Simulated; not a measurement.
# AsH3 (SMILES [H][As]([H])[H]) at wB97X/STO-3G

Aim: the energy change on altering one bond length of AsH3 at wB97X/STO-3G, from 2 runs. 

The calculation is run with an electronic-structure code.

32 further runs of the same task are left out: 2 that didn't finish, 30 set aside as unsound or not needed.

**What is known from experiment.**

The values below, all compiled in reference works, refer to gaseous AsH₃ unless AsD₃ is named. The equilibrium As–H distance from microwave and infrared spectroscopy is 1.511 Å, with an equilibrium H–As–H angle of 92.1° [7]; this geometry is the direct counterpart of an optimised structure. Other compiled distances are 152 pm [6] and 1.5192 ± 0.002 Å, the latter being the lower end of a reported range [5]. Other values for the angle are 91.8° [8] and 91.6° [9]. A rotational constant of 3.723 cm⁻¹ is also listed [15], but it is an old value and lies below the usual B₀, near 3.75 cm⁻¹. The dipole moment is given as 0.22 D [13], which agrees with the usual value, and as 0.20 D [14], which is slightly low. The ⁷⁵As quadrupole coupling constant e²Qq is −160.1 ± 0.4 MHz in AsH₃ and −165.9 ± 0.4 MHz in AsD₃ [13]. Both are old values, and later work on AsH₃ gives a magnitude larger by roughly 2 to 3 MHz, well outside the quoted uncertainty.

The fundamentals of AsH₃ are listed as ν₁ = 2116, ν₂ = 905, ν₃ = 2123 and ν₄ = 1003 cm⁻¹ [13]. A second set, from infrared and Raman spectra of the gas, has ν₁ = 2122, ν₂ = 906 and ν₄ = 1005 cm⁻¹ [12]. For ν₁ the lower value is the closer to modern work, while both values of ν₄ are a few cm⁻¹ too high. For AsD₃ the fundamentals are ν₁ = 1523, ν₂ = 660, ν₃ = 1529 and ν₄ = 714 cm⁻¹ [13]. Anharmonicity matters most for the stretches: harmonic frequencies should lie above the observed ones by roughly 90 cm⁻¹ in AsH₃ and by about half as much in AsD₃. Ultraviolet photoelectron spectroscopy gives two sets of energies for ionisation from the 2a₁ orbital, which leaves the ion in its ²A₁ state. The adiabatic values are 9.89 ± 0.01 and 10.06 ± 0.03 eV, and the vertical ones 10.51 ± 0.01 and 10.58 ± 0.02 eV [11]. The adiabatic pair thus differs by 0.17 eV, far more than the stated uncertainties. For the ²E ion state the adiabatic and vertical energies are 11.9 ± 0.1 and 12.9 ± 0.1 eV [11]. The ultraviolet absorption of the neutral molecule has a maximum at 183 nm [10]. The enthalpy of formation from the elements at 298 K is 15.88 kcal/mol [1], also given as 15.9 kcal/mol [2]; at 0 K it is 17.70 kcal/mol [3]. The standard molar entropy at 298.15 K is 222.78 J/(mol K) [4]. The dissociation energy of the H₂As–H bond is listed as 319.2 kJ/mol [10], which is best read as a bond enthalpy near room temperature. A static well depth would be higher by roughly 20 kJ/mol, mainly because zero-point energy is lost when the bond breaks.

Sources

[1] a printed reference work, on standard thermochemical properties of inorganic compounds
[2] a printed reference work, on standard thermodynamic properties of elements and inorganic compounds
[3] a printed reference work, on standard thermochemical data for arsenic and barium compounds
[4] a printed reference work, on thermodynamic functions of common elements and compounds
[5] a printed reference work, on bonding and structure of organoarsenic and organoantimony compounds
[6] a printed reference work, on bonding and hybridisation in main-group hydrides
[7] a printed reference work, on gas-phase structures of small inorganic molecules
[8] a printed reference work, on bond lengths and angles of gas-phase molecules
[9] a printed reference work, on XH stretching frequencies of simple hydrides
[10] a printed reference work, on structure and properties of AH3 type molecules
[11] a printed reference work, on ultraviolet photoelectron ionization energies of small molecules
[12] a printed reference work, on spectroscopy and analysis of organoarsenic and related compounds
[13] a printed reference work, on properties of arsenic, antimony and bismuth trihydrides
[14] a printed reference work, on dipole moments and liquid properties of inorganic substances
[15] a printed reference work, on rotational constants and geometries of four-atomic molecules

The runs below aren't set against these values.

## 1. The molecule

The species is AsH3 (4 atoms), meant as a singlet with charge 0. As SMILES, `[H][As]([H])[H]`. The shape comes from GFN2-xTB, which is rough for such elements, and wasn't checked as a minimum.

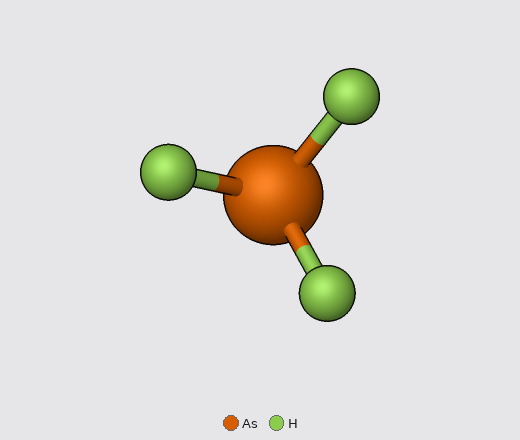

The structure, seen from a chosen angle (arsenic orange, hydrogen green).

## 2. A single-point energy at wB97X/STO-3G

molecule.yaml reads:

```yaml
basis:
  gaussian:
    orbitals: STO-3G
crystal:
  periodic: [false, false, false]
  atoms:
    - symbol: As
      position_ang: [-0.004370, 0.005540, 0.655970]
    - symbol: H
      position_ang: [1.216520, -0.029700, -0.207950]
    - symbol: H
      position_ang: [-0.582780, 1.061080, -0.232340]
    - symbol: H
      position_ang: [-0.629370, -1.036930, -0.215680]
hamiltonian:
  xc: {name: wB97X}
accuracy: high
```

Started as:

```bash
dft run molecule.yaml --threads 1 --pin off --max-ram 2610MiB --events-out events.jsonl --progress --plain --runs-dir runs
```

Standard output:

```text
Warning: RAYON_NUM_THREADS=1 ignored (pool sized by the plan → 1); use --threads N
Functional definition: wB97X
  name "wB97X"
  parameter omega = 0.3/bohr
  parameter cx = 0.157706
  parameter cx1 = 0.726479
  parameter cx2 = 1.04760
  parameter cx3 = -5.70635
  parameter cx4 = 13.2794
  parameter css1 = -4.33879
  parameter css2 = 18.2308
  parameter css3 = -31.7430
  parameter css4 = 17.2901
  parameter cos1 = 2.37031
  parameter cos2 = -11.3995
  parameter cos3 = 6.58405
  parameter cos4 = -3.78132
  exchange = spin_sum(e_x_unif_sr(omega)*poly(b97_u_x, 1 - cx, cx1, cx2, cx3, cx4)) + cx*exact_x_sr(omega)
      + exact_x_lr(omega)
  correlation = spin_sum(e_c_pw_same_spin*poly(b97_u_same, 1, css1, css2, css3, css4))
      + integral(e_c_pw_opposite_spin*poly(b97_u_opposite, 1, cos1, cos2, cos3, cos4))
262 factors; integrals over basis functions are off by at most 5.9e-9 eV
90 factors; integrals over basis functions are off by at most 9.4e-10 eV
mean field evaluation 1: about -60203.3282 eV, gradient 2.5e0 eV
mean field evaluation 2: about -60203.3597 eV, gradient 6.2e-1 eV
mean field evaluation 4: about -60203.3391 eV, gradient 1.9e-1 eV
mean field evaluation 8: about -60203.3393 eV, gradient 4.7e-5 eV
mean field -60203.33928153 eV, -2212.4319113071 hartree, gradient 6.7e-9 eV, S^2 0.000000; 0 other end points of the search recorded, 0 dependent functions left out
reference -60203.33928010 eV, -2212.4319112545 hartree; 18, 18 occupied and 3, 3 virtual orbitals, 262 factors
Total energy: -60203.33928010 eV, -2212.4319112545 hartree
```

Wall time 3.6 s (1 thread of Arm Neoverse V1, shared host); peak memory 0.2 GiB.

## 3. The distorted shape

input.yaml reads:

```yaml
crystal:
  periodic: [false, false, false]
  atoms:
    - {symbol: As, position_ang: [-0.309621, 0.014351, 0.871970]}
    - {symbol: H, position_ang: [1.216520, -0.029700, -0.207950]}
    - {symbol: H, position_ang: [-0.888031, 1.069891, -0.016340]}
    - {symbol: H, position_ang: [-0.934621, -1.028119, 0.000320]}
basis:
  gaussian: {orbitals: STO-3G}
hamiltonian: {xc: {name: wB97X}}
accuracy: high
```

Started as:

```bash
dft run input.yaml --threads 1 --pin off --max-ram 2610MiB --events-out events.jsonl --progress --plain --runs-dir runs
```

Standard output, shortened:

```text
Warning: RAYON_NUM_THREADS=1 ignored (pool sized by the plan → 1); use --threads N
[... 2 set-up lines as earlier in the session ...]
[...]
      + exact_x_lr(omega)
[...]
      + integral(e_c_pw_opposite_spin*poly(b97_u_opposite, 1, cos1, cos2, cos3, cos4))
259 factors; integrals over basis functions are off by at most 6.6e-9 eV
91 factors; integrals over basis functions are off by at most 1.1e-9 eV
[...]
mean field -60202.08855775 eV, -2212.3859480561 hartree, gradient 1.3e-8 eV, S^2 0.000000; 0 other end points of the search recorded, 0 dependent functions left out
reference -60202.08855627 eV, -2212.3859480017 hartree; 18, 18 occupied and 3, 3 virtual orbitals, 259 factors
Total energy: -60202.08855627 eV, -2212.3859480017 hartree
```

It took 3.9 s on 1 thread of Arm Neoverse V1, shared host; peak memory 0.2 GiB.

## 4. What came out

Level: wB97X/STO-3G.

| quantity | value |
| --- | --- |
| first shape: total energy | -2212.43191 Eh |
| distorted shape: total energy | -2212.38595 Eh |
| energy change with the As1–H2 bond stretched from 1.496 to 1.870 Å | 1.251 eV |

In words: With the As1–H2 bond stretched from 1.496 to 1.870 Å the energy rises by 1.25 eV (29 kcal/mol). The first shape isn't relaxed at this level, so the change isn't measured from a minimum. The minimal basis adds a large error of its own.
